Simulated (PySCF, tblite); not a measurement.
# P₂: changes of charge, part 2 of 4

tblite 0.8.0 and PySCF 2.14.0. Atoms count from 0. The steps go on from the part before.

### Step 13. Single point (P2+ (doublet), P#[P+]): wB97X-D3(BJ)/ma-def2-TZVP

Geometry: PBE0-D3(BJ)/ma-def2-SVP.

The job: settings as JSON, then the geometry in Å.

```
{"job": {"kind": "sp", "xc": "wB97X", "basis": "ma-def2-TZVP", "d3": "d3bj", "grid": 2}, "charge": 1, "multiplicity": 2}
P     -0.834712    -0.366819     0.342562
P      0.845730     0.371891    -0.399157
```

The program printed:

```text
final grid: 23856 points
cycle   1  E = -682.3396967903  dE = -2.700e-02  |g| = 8.082e-02  |ddm| = 3.496e-01
cycle   2  E = -682.3419328411  dE = -2.236e-03  |g| = 3.188e-02  |ddm| = 1.071e-01
cycle   3  E = -682.3422471962  dE = -3.144e-04  |g| = 2.502e-03  |ddm| = 2.080e-02
cycle   4  E = -682.3422563264  dE = -9.130e-06  |g| = 7.044e-04  |ddm| = 6.620e-03
cycle   5  E = -682.3422570501  dE = -7.238e-07  |g| = 1.965e-04  |ddm| = 1.540e-03
cycle   6  E = -682.3422571188  dE = -6.872e-08  |g| = 4.746e-05  |ddm| = 4.859e-04
cycle   7  E = -682.3422571232  dE = -4.369e-09  |g| = 9.127e-06  |ddm| = 1.528e-04
converged SCF energy = -682.3422571232
```

It took 1.1 s on 1 thread of Arm Neoverse V1, shared host.

### Step 14. Single point (P2− (doublet)): wB97X-D3(BJ)/ma-def2-TZVP

Geometry: PBE0-D3(BJ)/ma-def2-SVP, that of another charge or spin state.

The job: settings as JSON, then the geometry in Å.

```
{"job": {"kind": "sp", "xc": "wB97X", "basis": "ma-def2-TZVP", "d3": "d3bj", "grid": 2}, "charge": -1, "multiplicity": 2}
P     -0.812322    -0.307896     0.355674
P      0.817823     0.310431    -0.383972
```

The program printed:

```text
final grid: 23856 points
cycle   1  E = -682.7460487197  dE = -1.805e-02  |g| = 8.481e-02  |ddm| = 4.074e-01
cycle   2  E = -682.7487400611  dE = -2.691e-03  |g| = 5.155e-02  |ddm| = 1.842e-01
cycle   3  E = -682.7498527173  dE = -1.113e-03  |g| = 4.975e-03  |ddm| = 4.136e-02
cycle   4  E = -682.7499301063  dE = -7.739e-05  |g| = 1.764e-03  |ddm| = 3.596e-02
cycle   5  E = -682.7499424565  dE = -1.235e-05  |g| = 4.538e-04  |ddm| = 2.145e-02
cycle   6  E = -682.7499432036  dE = -7.471e-07  |g| = 1.801e-04  |ddm| = 5.786e-03
cycle   7  E = -682.7499433331  dE = -1.295e-07  |g| = 3.638e-05  |ddm| = 2.979e-03
cycle   8  E = -682.7499433376  dE = -4.539e-09  |g| = 6.693e-06  |ddm| = 4.350e-04
converged SCF energy = -682.7499433376
```

Run time: 1.2 s. Hardware: 1 thread of Arm Neoverse V1, shared host.

### Step 15. Geometry optimisation with GFN2-xTB

This step treats P2− (doublet), labelled `[P]=[P-]` (the label fixes atoms and charge, not where charge and spin sit).

The job: settings as JSON, then the geometry in Å.

```
{"job": {"kind": "relax", "xc": "GFN2-xTB", "basis": "xTB"}, "charge": -1, "multiplicity": 2}
P     -0.796100    -0.314000     0.350400
P      0.807100     0.319100    -0.407000
```

The program printed:

```text
step      E/eV     max force
  0    -141.34598    4.773
  1    -141.53865    1.124
  2    -141.55811    0.351
  3    -141.55995    0.045
  4    -141.55998    0.002
```

Relaxation path:

| step | energy from step 0 (eV) | largest force (eV/Å) |
| --- | --- | --- |
| 0 | 0.0000 | 4.7727 |
| 1 | -0.1927 | 1.1238 |
| 2 | -0.2121 | 0.3510 |
| 3 | -0.2140 | 0.0446 |
| 4 | -0.2140 | 0.0017 |

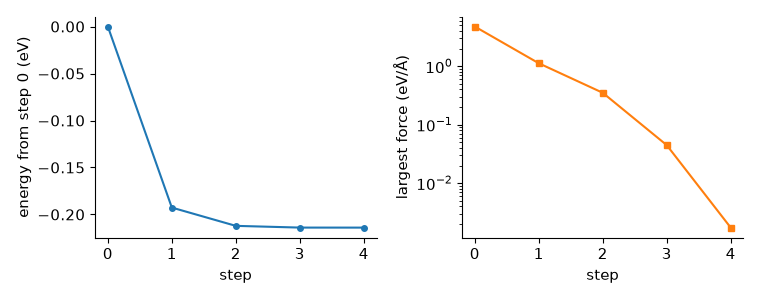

Energy and largest force along the relaxation.

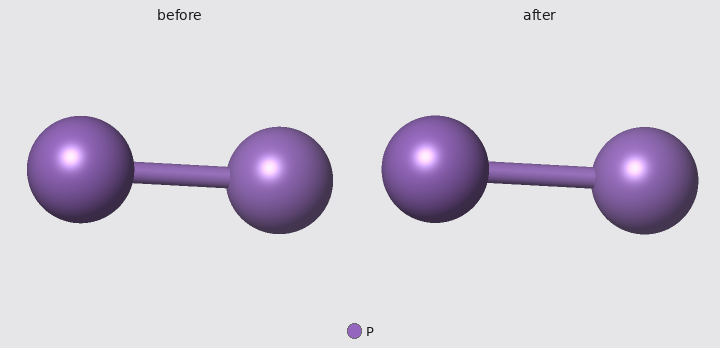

The geometry before (left) and after (right).

The bond:

| bond | before (Å) | after (Å) | change (Å) |
| --- | --- | --- | --- |
| P0–P1 | 1.883 | 1.983 | +0.100 |

The next job starts from the end point, and lists it.

### Step 16. Vibrational analysis with GFN2-xTB

The job: settings as JSON, then the geometry in Å.

```
{"job": {"kind": "ir", "xc": "GFN2-xTB", "basis": "xTB"}, "charge": -1, "multiplicity": 2}
P     -0.838610    -0.330810     0.370485
P      0.849625     0.335881    -0.427081
```

The program printed:

```text
mode    cm-1     km/mol
  1     778.2      0.00
ZPE 4.655  H(298)-E 13.554  G(298)-E -53.411 kJ/mol  S 224.60 J/(mol K)
```

The strongest bands and the atoms that carry them (share of the mass-weighted mode):

| cm⁻¹ | km/mol | atoms |
| --- | --- | --- |
| 778 | 0.0 | P1 50 %, P0 50 % |

### Step 17. Optimising the geometry at PBE0-D3(BJ)/ma-def2-SVP

This step treats P2− (doublet), labelled `[P]=[P-]` (the label fixes atoms and charge, not where charge and spin sit).

The job: settings as JSON, then the geometry in Å.

```
{"job": {"xc": "PBE0", "basis": "ma-def2-SVP", "d3": "d3bj", "grid": 1, "kind": "geom"}, "charge": -1, "multiplicity": 2}
P     -0.838610    -0.330810     0.370485
P      0.849625     0.335881    -0.427081
```

The program printed:

```text
step   0  E = -682.24869647  max force = 0.000168
step   1  E = -682.24868566  max force = 0.000201
step   2  E = -682.24870896  max force = 0.000306
step   3  E = -682.24870898  max force = 0.000233
optimisation converged
```

Run time: 2.2 s. Hardware: 1 thread of Arm Neoverse V1, shared host.

Along the way:

| step | energy from step 0 (eV) | largest force component (eV/Å) |
| --- | --- | --- |
| 0 | 0.0000 | 0.0086 |
| 1 | 0.0003 | 0.0103 |
| 2 | -0.0003 | 0.0157 |
| 3 | -0.0003 | 0.0120 |

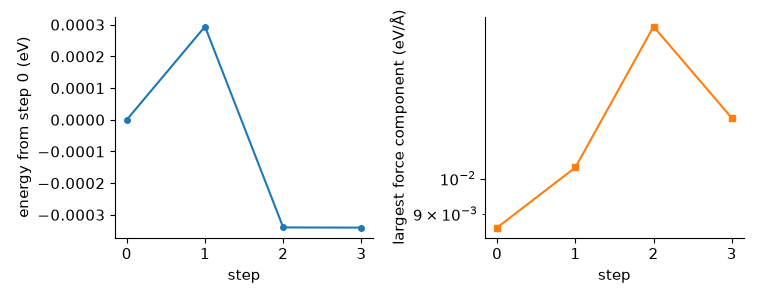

Energy and largest force along the relaxation.

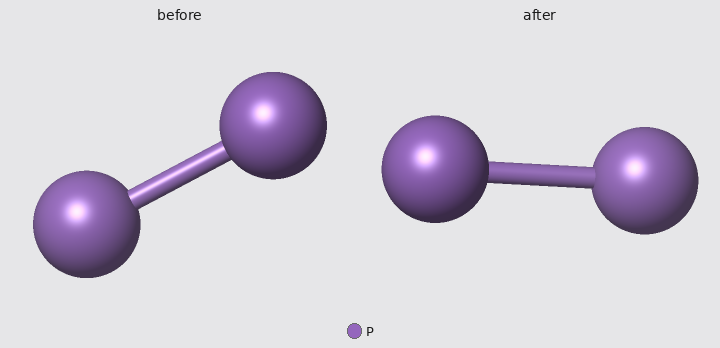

The geometry before (left) and after (right).

The bond:

| bond | before (Å) | after (Å) | change (Å) |
| --- | --- | --- | --- |
| P0–P1 | 1.983 | 1.982 | -0.000 |

The final coordinates are the input of the step that follows.

| at the end point | value |
| --- | --- |
| point group (found at 0.08 Å tolerance) | Dinfh |
| rotational constants (GHz, main isotopes) | 8.305, 8.305 |
| ⟨S²⟩ | 0.753 |

### Step 18. Harmonic vibrations (P₂− (doublet), [P]=[P-]): PBE0-D3(BJ)/ma-def2-SVP

The job: settings as JSON, then the geometry in Å.

```
{"job": {"xc": "PBE0", "basis": "ma-def2-SVP", "d3": "d3bj", "grid": 2, "kind": "hessian"}, "charge": -1, "multiplicity": 2}
P     -0.506131    -0.824981     0.160799
P      0.517146     0.830052    -0.217395
```

The program printed:

```text
coarse grid: 3248 points
cycle   1  E = -682.1458760091  dE = -2.541e-02  |g| = 1.609e-01  |ddm| = 1.284e+00
cycle   2  E = -682.1515843613  dE = -5.708e-03  |g| = 1.685e-01  |ddm| = 7.873e-01
cycle   3  E = -682.1755664856  dE = -2.398e-02  |g| = 5.816e-03  |ddm| = 3.243e-01
cycle   4  E = -682.1755968103  dE = -3.032e-05  |g| = 1.737e-03  |ddm| = 1.823e-02
cycle   5  E = -682.1755994700  dE = -2.660e-06  |g| = 4.470e-04  |ddm| = 4.206e-03
final grid: 23856 points
cycle   6  E = -682.2486890525  dE = -5.090e-06  |g| = 9.874e-04  |ddm| = 1.250e-02
cycle   7  E = -682.2486893575  dE = -3.050e-07  |g| = 8.257e-04  |ddm| = 3.722e-03
cycle   8  E = -682.2486899085  dE = -5.510e-07  |g| = 8.681e-05  |ddm| = 1.794e-03
cycle   9  E = -682.2486899153  dE = -6.765e-09  |g| = 1.977e-05  |ddm| = 1.577e-04
cycle  10  E = -682.2486899159  dE = -6.883e-10  |g| = 2.430e-06  |ddm| = 8.854e-05
cycle  11  E = -682.2486899160  dE = -1.774e-11  |g| = 3.045e-07  |ddm| = 1.829e-05
converged SCF energy = -682.2486899160

mode    cm-1
  1     692.7
ZPE 4.143  H(298)-E 13.123  G(298)-E -53.952 kJ/mol  S 224.97 J/(mol K)
```

Wall time 5.7 s (1 thread of Arm Neoverse V1, shared host).

Zero-point energy 4.14 kJ/mol (xTB gave 4.66).

### Step 19. Single point (P2): wB97X-D3(BJ)/ma-def2-TZVP

Geometry: PBE0-D3(BJ)/ma-def2-SVP, that of another charge or spin state.

The job: settings as JSON, then the geometry in Å.

```
{"job": {"kind": "sp", "xc": "wB97X", "basis": "ma-def2-TZVP", "d3": "d3bj", "grid": 2}, "charge": 0, "multiplicity": 1}
P     -0.506131    -0.824981     0.160799
P      0.517146     0.830052    -0.217395
```

The program printed:

```text
coarse grid: 3248 points
cycle   1  E = -682.7097949761  dE = -1.247e-01  |g| = 1.515e-01  |ddm| = 1.292e+00
cycle   2  E = -682.7128782019  dE = -3.083e-03  |g| = 5.508e-02  |ddm| = 1.399e-01
cycle   3  E = -682.7131561881  dE = -2.780e-04  |g| = 7.374e-03  |ddm| = 3.958e-02
cycle   4  E = -682.7131898956  dE = -3.371e-05  |g| = 1.458e-03  |ddm| = 1.504e-02
cycle   5  E = -682.7131912294  dE = -1.334e-06  |g| = 3.832e-04  |ddm| = 3.709e-03
final grid: 23856 points
cycle   6  E = -682.7162852133  dE = -6.340e-06  |g| = 7.276e-04  |ddm| = 1.010e-02
cycle   7  E = -682.7162853394  dE = -1.261e-07  |g| = 2.866e-04  |ddm| = 9.009e-04
cycle   8  E = -682.7162853593  dE = -1.993e-08  |g| = 5.617e-05  |ddm| = 3.918e-04
cycle   9  E = -682.7162853605  dE = -1.189e-09  |g| = 9.078e-06  |ddm| = 8.898e-05
converged SCF energy = -682.7162853605
```

It took 0.62 s on 1 thread of Arm Neoverse V1, shared host.

### Step 20. Single point (P₂− (doublet), [P]=[P-]): wB97X-D3(BJ)/ma-def2-TZVP

Geometry: PBE0-D3(BJ)/ma-def2-SVP.

The job: settings as JSON, then the geometry in Å.

```
{"job": {"kind": "sp", "xc": "wB97X", "basis": "ma-def2-TZVP", "d3": "d3bj", "grid": 2}, "charge": -1, "multiplicity": 2}
P     -0.506131    -0.824981     0.160799
P      0.517146     0.830052    -0.217395
```

The program printed:

```text
final grid: 23856 points
cycle   1  E = -682.7474146261  dE = -1.880e-02  |g| = 8.437e-02  |ddm| = 3.849e-01
cycle   2  E = -682.7501308116  dE = -2.716e-03  |g| = 5.010e-02  |ddm| = 1.703e-01
cycle   3  E = -682.7511825600  dE = -1.052e-03  |g| = 4.980e-03  |ddm| = 3.842e-02
cycle   4  E = -682.7512572381  dE = -7.468e-05  |g| = 1.723e-03  |ddm| = 3.048e-02
cycle   5  E = -682.7512678075  dE = -1.057e-05  |g| = 4.465e-04  |ddm| = 1.664e-02
cycle   6  E = -682.7512684370  dE = -6.295e-07  |g| = 1.701e-04  |ddm| = 4.477e-03
cycle   7  E = -682.7512685458  dE = -1.088e-07  |g| = 3.407e-05  |ddm| = 2.318e-03
cycle   8  E = -682.7512685497  dE = -3.897e-09  |g| = 6.152e-06  |ddm| = 3.389e-04
converged SCF energy = -682.7512685497
```

It took 1.2 s on 1 thread of Arm Neoverse V1, shared host.

### Step 21. Changes of charge: wB97X-D3(BJ)/ma-def2-TZVP

This step combines the energies above: geometries from PBE0-D3(BJ)/ma-def2-SVP, zero-point and thermal terms from PBE0-D3(BJ)/ma-def2-SVP.

The job: settings as JSON, then the geometry in Å.

```
{"job": {"kind": "rx", "dirs": [1, -1], "geom": {"xc": "PBE0", "basis": "ma-def2-SVP", "d3": "d3bj", "grid": 1}, "hess": 1, "level": {"xc": "wB97X", "basis": "ma-def2-TZVP", "d3": "d3bj"}}, "charge": 0, "multiplicity": 1}
P     -0.812322    -0.307896     0.355674
P      0.817823     0.310431    -0.383972
```

Output (the driver's rows laid out field by field):

```text
ionisation and electron attachment, wB97X-D3(BJ)/ma-def2-TZVP // PBE0-D3(BJ)/ma-def2-SVP

row 1
  change                  oxidation
  charge                  1
  multiplicity            2
  vertical_ev             10.4477
  vertical_s2             0.752
  formula                 P2
  smiles                  P#[P+]
  kept                    yes
  pieces                  1
  point_group             Dinfh
  adiabatic_electronic_ev 10.4198
  adiabatic_ev            10.4132
  free_energy_ev          10.3928
  s2                      0.752
  bonds_moved             0 1 1.894 1.98
  spin_on                 0 P 0.5; 1 P 0.5
  charge_moved            1 P 0.5; 0 P 0.5
  vertical_back_ev        10.1873
  relaxation_parent_ev    0.2325
  relaxation_ion_ev       0.0278
  reorganisation_ev       0.2603

row 2
  change                  reduction
  charge                  -1
  multiplicity            2
  vertical_ev             0.6739
  vertical_s2             0.757
  formula                 P2
  smiles                  [P]=[P-]
  kept                    yes
  pieces                  1
  point_group             Dinfh
  adiabatic_electronic_ev 0.7099
  adiabatic_ev            0.7182
  free_energy_ev          0.7388
  s2                      0.758
  bonds_moved             0 1 1.894 1.982
  spin_on                 0 P 0.5; 1 P 0.5
  charge_moved            1 P -0.5; 0 P -0.5
  vertical_back_ev        0.9519
  relaxation_parent_ev    0.242
  relaxation_ion_ev       0.0361
  reorganisation_ev       0.2781
```

Run time: 29 s. Hardware: 1 thread of Arm Neoverse V1, shared host.

Energy taken up on oxidation, or given off on reduction (eV; adiabatic with zero-point energy):

| change | product | vertical | adiabatic | free energy | reorganisation | ⟨S²⟩ |
| --- | --- | --- | --- | --- | --- | --- |
| oxidation (multiplicity 2) | P#[P+] | 10.45 | 10.41 | 10.39 | 0.26 | 0.75 |
| reduction (multiplicity 2) | [P]=[P-] | 0.67 | 0.72 | 0.74 | 0.28 | 0.76 |

On oxidation to multiplicity 2 charge changes most on P1 (+0.50 e), P0 (+0.50 e); the spin sits on P0 (0.50), P1 (0.50); the bond P0–P1 goes from 1.894 to 1.980 Å.

On reduction to multiplicity 2 charge changes most on P1 (-0.50 e), P0 (-0.50 e); the spin sits on P0 (0.50), P1 (0.50); the bond P0–P1 goes from 1.894 to 1.982 Å.

### Step 22. Single point (P₂): wavefunction

Geometry: PBE0-D3(BJ)/ma-def2-SVP.

The job: settings as JSON, then the geometry in Å.

```
{"job": {"kind": "sp", "xc": "CCSD(T)", "basis": "aug-cc-pVTZ", "grid": 2}, "charge": 0, "multiplicity": 1}
P     -0.812322    -0.307896     0.355674
P      0.817823     0.310431    -0.383972
```

Method: wavefunction single point, frozen core, gas phase.

The program printed:

```text
final grid: 23856 points
cycle   1  E = -681.4823278161  dE =  1.044e-02  |g| = 1.293e-01  |ddm| = 2.260e+00
cycle   2  E = -681.4898597904  dE = -7.532e-03  |g| = 4.232e-02  |ddm| = 3.377e-01
cycle   3  E = -681.4906556449  dE = -7.959e-04  |g| = 1.338e-02  |ddm| = 1.096e-01
cycle   4  E = -681.4907591493  dE = -1.035e-04  |g| = 2.077e-03  |ddm| = 3.329e-02
cycle   5  E = -681.4907625008  dE = -3.352e-06  |g| = 4.001e-04  |ddm| = 7.418e-03
cycle   6  E = -681.4907626089  dE = -1.081e-07  |g| = 1.102e-04  |ddm| = 8.695e-04
cycle   7  E = -681.4907626228  dE = -1.392e-08  |g| = 1.686e-05  |ddm| = 3.577e-04
cycle   8  E = -681.4907626231  dE = -3.081e-10  |g| = 2.234e-06  |ddm| = 5.792e-05
converged SCF energy = -681.4907626231
E(HF, exact integrals) = -681.4907960351
E(MP2) = -681.7743678296
E(CCSD) = -681.7899216158
E(CCSD(T)) = -681.8122212944
T1 diagnostic = 0.0172
```

Run time: 12 s. Hardware: 1 thread of Arm Neoverse V1, shared host; peak memory 0.62 GiB.

### Step 23. Single point (P2+ (doublet)): wavefunction

Geometry: PBE0-D3(BJ)/ma-def2-SVP, that of another charge or spin state.

The job: settings as JSON, then the geometry in Å.

```
{"job": {"kind": "sp", "xc": "CCSD(T)", "basis": "aug-cc-pVTZ", "grid": 2}, "charge": 1, "multiplicity": 2}
P     -0.812322    -0.307896     0.355674
P      0.817823     0.310431    -0.383972
```

Level: wavefunction single point, frozen core, gas phase.

The program printed:

```text
final grid: 23856 points
cycle   1  E = -681.1501789219  dE = -3.119e-02  |g| = 5.831e-02  |ddm| = 5.194e-01
cycle   2  E = -681.1519619610  dE = -1.783e-03  |g| = 1.438e-02  |ddm| = 1.196e-01
cycle   3  E = -681.1521294703  dE = -1.675e-04  |g| = 5.286e-03  |ddm| = 2.988e-02
cycle   4  E = -681.1521716231  dE = -4.215e-05  |g| = 1.011e-03  |ddm| = 1.682e-02
cycle   5  E = -681.1521735413  dE = -1.918e-06  |g| = 3.082e-04  |ddm| = 4.006e-03
cycle   6  E = -681.1521737496  dE = -2.083e-07  |g| = 8.856e-05  |ddm| = 1.367e-03
cycle   7  E = -681.1521737676  dE = -1.797e-08  |g| = 2.023e-05  |ddm| = 4.559e-04
cycle   8  E = -681.1521737684  dE = -8.042e-10  |g| = 4.733e-06  |ddm| = 9.256e-05
converged SCF energy = -681.1521737684
E(HF, exact integrals) = -681.1522416506
E(MP2) = -681.3778780328
E(CCSD) = -681.4071917883
E(CCSD(T)) = -681.4230497806
T1 diagnostic = 0.0228
```

Run time: 45 s. Hardware: 1 thread of Arm Neoverse V1, shared host; peak memory 3.2 GiB.

### Step 24. Single point (P₂): wavefunction

Geometry: PBE0-D3(BJ)/ma-def2-SVP, that of another charge or spin state.

The job: settings as JSON, then the geometry in Å.

```
{"job": {"kind": "sp", "xc": "CCSD(T)", "basis": "aug-cc-pVTZ", "grid": 2}, "charge": 0, "multiplicity": 1}
P     -0.834712    -0.366819     0.342562
P      0.845730     0.371891    -0.399157
```

Level: wavefunction single point, frozen core, gas phase.

The program printed:

```text
final grid: 23856 points
cycle   1  E = -681.4720844055  dE = -1.056e-01  |g| = 1.306e-01  |ddm| = 2.209e+00
cycle   2  E = -681.4799519088  dE = -7.868e-03  |g| = 4.366e-02  |ddm| = 3.404e-01
cycle   3  E = -681.4807974359  dE = -8.455e-04  |g| = 1.402e-02  |ddm| = 1.103e-01
cycle   4  E = -681.4809244347  dE = -1.270e-04  |g| = 2.130e-03  |ddm| = 3.908e-02
cycle   5  E = -681.4809279493  dE = -3.515e-06  |g| = 4.213e-04  |ddm| = 7.869e-03
cycle   6  E = -681.4809280622  dE = -1.128e-07  |g| = 1.118e-04  |ddm| = 8.826e-04
cycle   7  E = -681.4809280770  dE = -1.477e-08  |g| = 1.837e-05  |ddm| = 3.651e-04
cycle   8  E = -681.4809280773  dE = -3.740e-10  |g| = 2.198e-06  |ddm| = 6.201e-05
converged SCF energy = -681.4809280773
E(HF, exact integrals) = -681.4809583764
E(MP2) = -681.7736310069
E(CCSD) = -681.7860772260
E(CCSD(T)) = -681.8102722844
T1 diagnostic = 0.0191
```

Run time: 12 s. Hardware: 1 thread of Arm Neoverse V1, shared host; peak memory 0.69 GiB.

(Continued in part 3 of 4.)
